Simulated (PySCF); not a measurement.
# PBE/def2-TZVPPD run of H2Se (hydrogen selenide)

What is the vertical ionisation energy of H2Se (hydrogen selenide) at PBE/def2-TZVPPD? The job is set up through a Python script.

The results are computed with PySCF 2.14.0.

4 further runs of the same task are left out: 4 set aside as unsound or not needed. Runs told in other sessions of the task aren't counted.

**What is known from experiment.**

All values here are for gaseous H₂Se and are taken from reference works.

Infrared spectroscopy gives the three fundamentals of the ground state, X ¹A₁: the symmetric stretch ν₁ at 2344.5 cm⁻¹, the bend ν₂ at 1034.2 cm⁻¹ and the antisymmetric stretch ν₃ at 2357.8 cm⁻¹ [1]. The two stretches are thus only 13.3 cm⁻¹ apart. These are observed transitions, not harmonic wavenumbers. Anharmonicity places the stretches roughly 90 cm⁻¹, and the bend roughly 20 cm⁻¹, below the harmonic values that a static calculation yields.

Infrared and microwave spectroscopy together give the ground-state rotational constants A₀ = 8.1703 cm⁻¹, B₀ = 7.7272 cm⁻¹ and C₀ = 3.9013 cm⁻¹ [1]. They are averaged over the zero-point vibration, which makes C₀ slightly smaller than the constant of the equilibrium geometry. The same techniques give a ground-state H–Se–H angle of 91° [1].

Other compiled structural data agree closely with this angle, at 91.0° [3] and 90.6° [5]. The Se–H bond length is listed as 1.46 Å [3] and as 1.47 Å [4]; the longer figure is an old one, and the usual length is 1.46 Å. The compiled angles and lengths describe the geometry well enough for a general check, but they are not a fine test of a calculated structure.

Ultraviolet absorption shows a diffuse A–X band with its maximum at 1970 Å [1], or about 6.3 eV. This is the position of greatest absorption, not the origin of the electronic transition. Rydberg series in the ultraviolet converge to a first ionisation potential of 9.881 eV [1]. Another compiled value for the first ionisation energy is 9.892 ± 0.005 eV [2], higher by 0.011 eV, or about twice the quoted uncertainty.

For the electric dipole moment, a compiled value of 0.4 D [3] is old and coarse. It is well below the usual value of about 0.63 D and is a poor reference for a calculated moment.

Sources

[1] a printed reference work, on molecular constants of electronic states of triatomic hydrides
[2] a printed reference work, on ionisation energies of gas-phase atoms and small molecules
[3] a printed reference work, on dipole moments and bond data of small molecules
[4] a printed reference work, on XH stretching frequencies of simple hydrides
[5] a printed reference work, on bond lengths and angles of gas-phase molecules

The runs below aren't set against these values.

## 1. The structure to begin with

H2Se has 3 atoms, charge 0, and is taken as a singlet. SMILES: `[SeH2]`. Geometry: a GFN2-xTB relaxation, a rough one for these elements and not checked as a minimum.

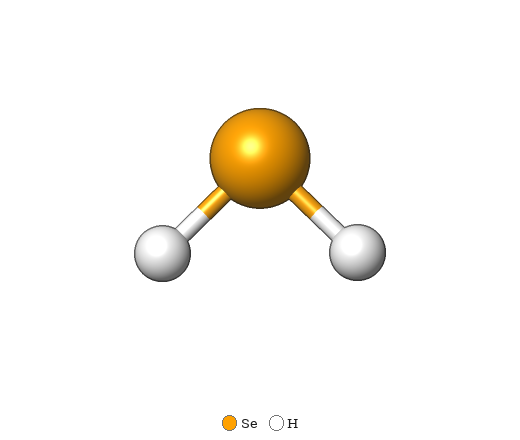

Viewed from a chosen angle; selenium orange, hydrogen white.

## 2. A single-point energy at PBE/def2-TZVPPD

Input file input.py:

```python
from pyscf import gto, dft

molecule = gto.M(
    atom='''
Se       0.549910      -0.269430       0.274820
H        0.044450       1.070610       0.141020
H       -0.594360      -0.801190      -0.415830
''',
    basis='def2-tzvppd',
    max_memory=1860,
    charge=0,
    verbose=3,
)

ks = dft.RKS(molecule)
ks.xc = 'pbe'
ks.conv_tol = 1e-10
ks.grids.level = 5
ks.kernel()
if not ks.converged:
    ks = ks.newton().run(ks.mo_coeff, ks.mo_occ)

e_tot = ks.e_tot
print('Final energy', e_tot)
```

Run with:

```
$ OMP_NUM_THREADS=1 python input.py
```

What it wrote:

```text
converged SCF energy = -2402.38353117006
Final energy -2402.3835311700605
```

It took 6.3 s on 1 thread of Arm Neoverse V1, shared host; peak memory 0.42 GiB.

## 3. The doublet cation, same level

Input file run.py:

```python
from pyscf import gto, dft

system = gto.Mole()
system.atom = '''
Se     0.549910    -0.269430     0.274820
H      0.044450     1.070610     0.141020
H     -0.594360    -0.801190    -0.415830
'''
system.verbose = 4
system.basis = 'def2-tzvppd'
system.spin = 1
system.max_memory = 1860
system.charge = 1
system.build()

calc0 = dft.UKS(system)
calc0.xc = 'pbe'
calc0.conv_tol = 1e-10
calc0.grids.level = 5
calc0.kernel()
if not calc0.converged:
    calc0 = calc0.newton().run(calc0.mo_coeff, calc0.mo_occ)

etot = calc0.e_tot
print(f'total energy: {etot:.8f} hartree')
```

Run with:

```
$ OMP_NUM_THREADS=1 python run.py
```

What it wrote:

```text
PySCF version 2.14.0

[INPUT] num. atoms = 3
[INPUT] num. electrons = 35
[INPUT] charge = 1
[INPUT] spin (= nelec alpha-beta = 2S) = 1
[INPUT] symmetry False subgroup None
[INPUT] Mole.unit = angstrom
[INPUT] Symbol           X                Y                Z      unit          X                Y                Z       unit  Magmom
[INPUT]  1 Se     0.549910000000  -0.269430000000   0.274820000000 AA    1.039179293160  -0.509148909742   0.519334533553 Bohr   0.0
[INPUT]  2 H      0.044450000000   1.070610000000   0.141020000000 AA    0.083998326237   2.023159686221   0.266489178086 Bohr   0.0
[INPUT]  3 H     -0.594360000000  -0.801190000000  -0.415830000000 AA   -1.123177619396  -1.514029673740  -0.785804814378 Bohr   0.0

nuclear repulsion = 25.2735687784135
number of shells = 33
number of NR pGTOs = 150
number of NR cGTOs = 91
basis = def2-tzvppd
ecp = {}

[... 37 lines left out ...]
WARN: HOMO -0.259974978602234 >= LUMO -0.259974978602231
[... 42 lines left out ...]
converged SCF energy = -2402.02282261006  <S^2> = 0.75320213  2S+1 = 2.0031996
total energy: -2402.02282261 hartree
```

Run time: 11 s. Hardware: 1 thread of Arm Neoverse V1, shared host; peak memory 0.43 GiB.

## 4. Summary of results

At PBE/def2-TZVPPD:

| quantity | value |
| --- | --- |
| singlet H2Se: total energy | -2402.38353 Eh |
| singlet H2Se: dipole moment | 0.68 D |
| singlet H2Se: HOMO energy | -5.98 eV |
| singlet H2Se: LUMO energy | -0.78 eV |
| singlet H2Se: HOMO–LUMO gap | 5.20 eV |
| doublet cation: total energy | -2402.02282 Eh |
| doublet cation: HOMO energy (highest over α and β) | -15.55 eV |
| doublet cation: LUMO energy (lowest over α and β) | -13.67 eV |
| doublet cation: ⟨S²⟩ | 0.753 |
| vertical ionisation energy (to the doublet cation) | 9.815 eV |

In words: The vertical ionisation energy comes to 9.82 eV (226 kcal/mol). −ε(HOMO) before ionisation, 5.98 eV, is 3.84 eV below this ionisation energy. Mulliken charges (singlet H2Se) run from -0.17 on Se1 to +0.08 on H2; in a basis this large or diffuse they mean little. Mulliken charges (doublet cation) run from +0.21 on H2 to +0.58 on Se1; in a basis this large or diffuse they mean little.
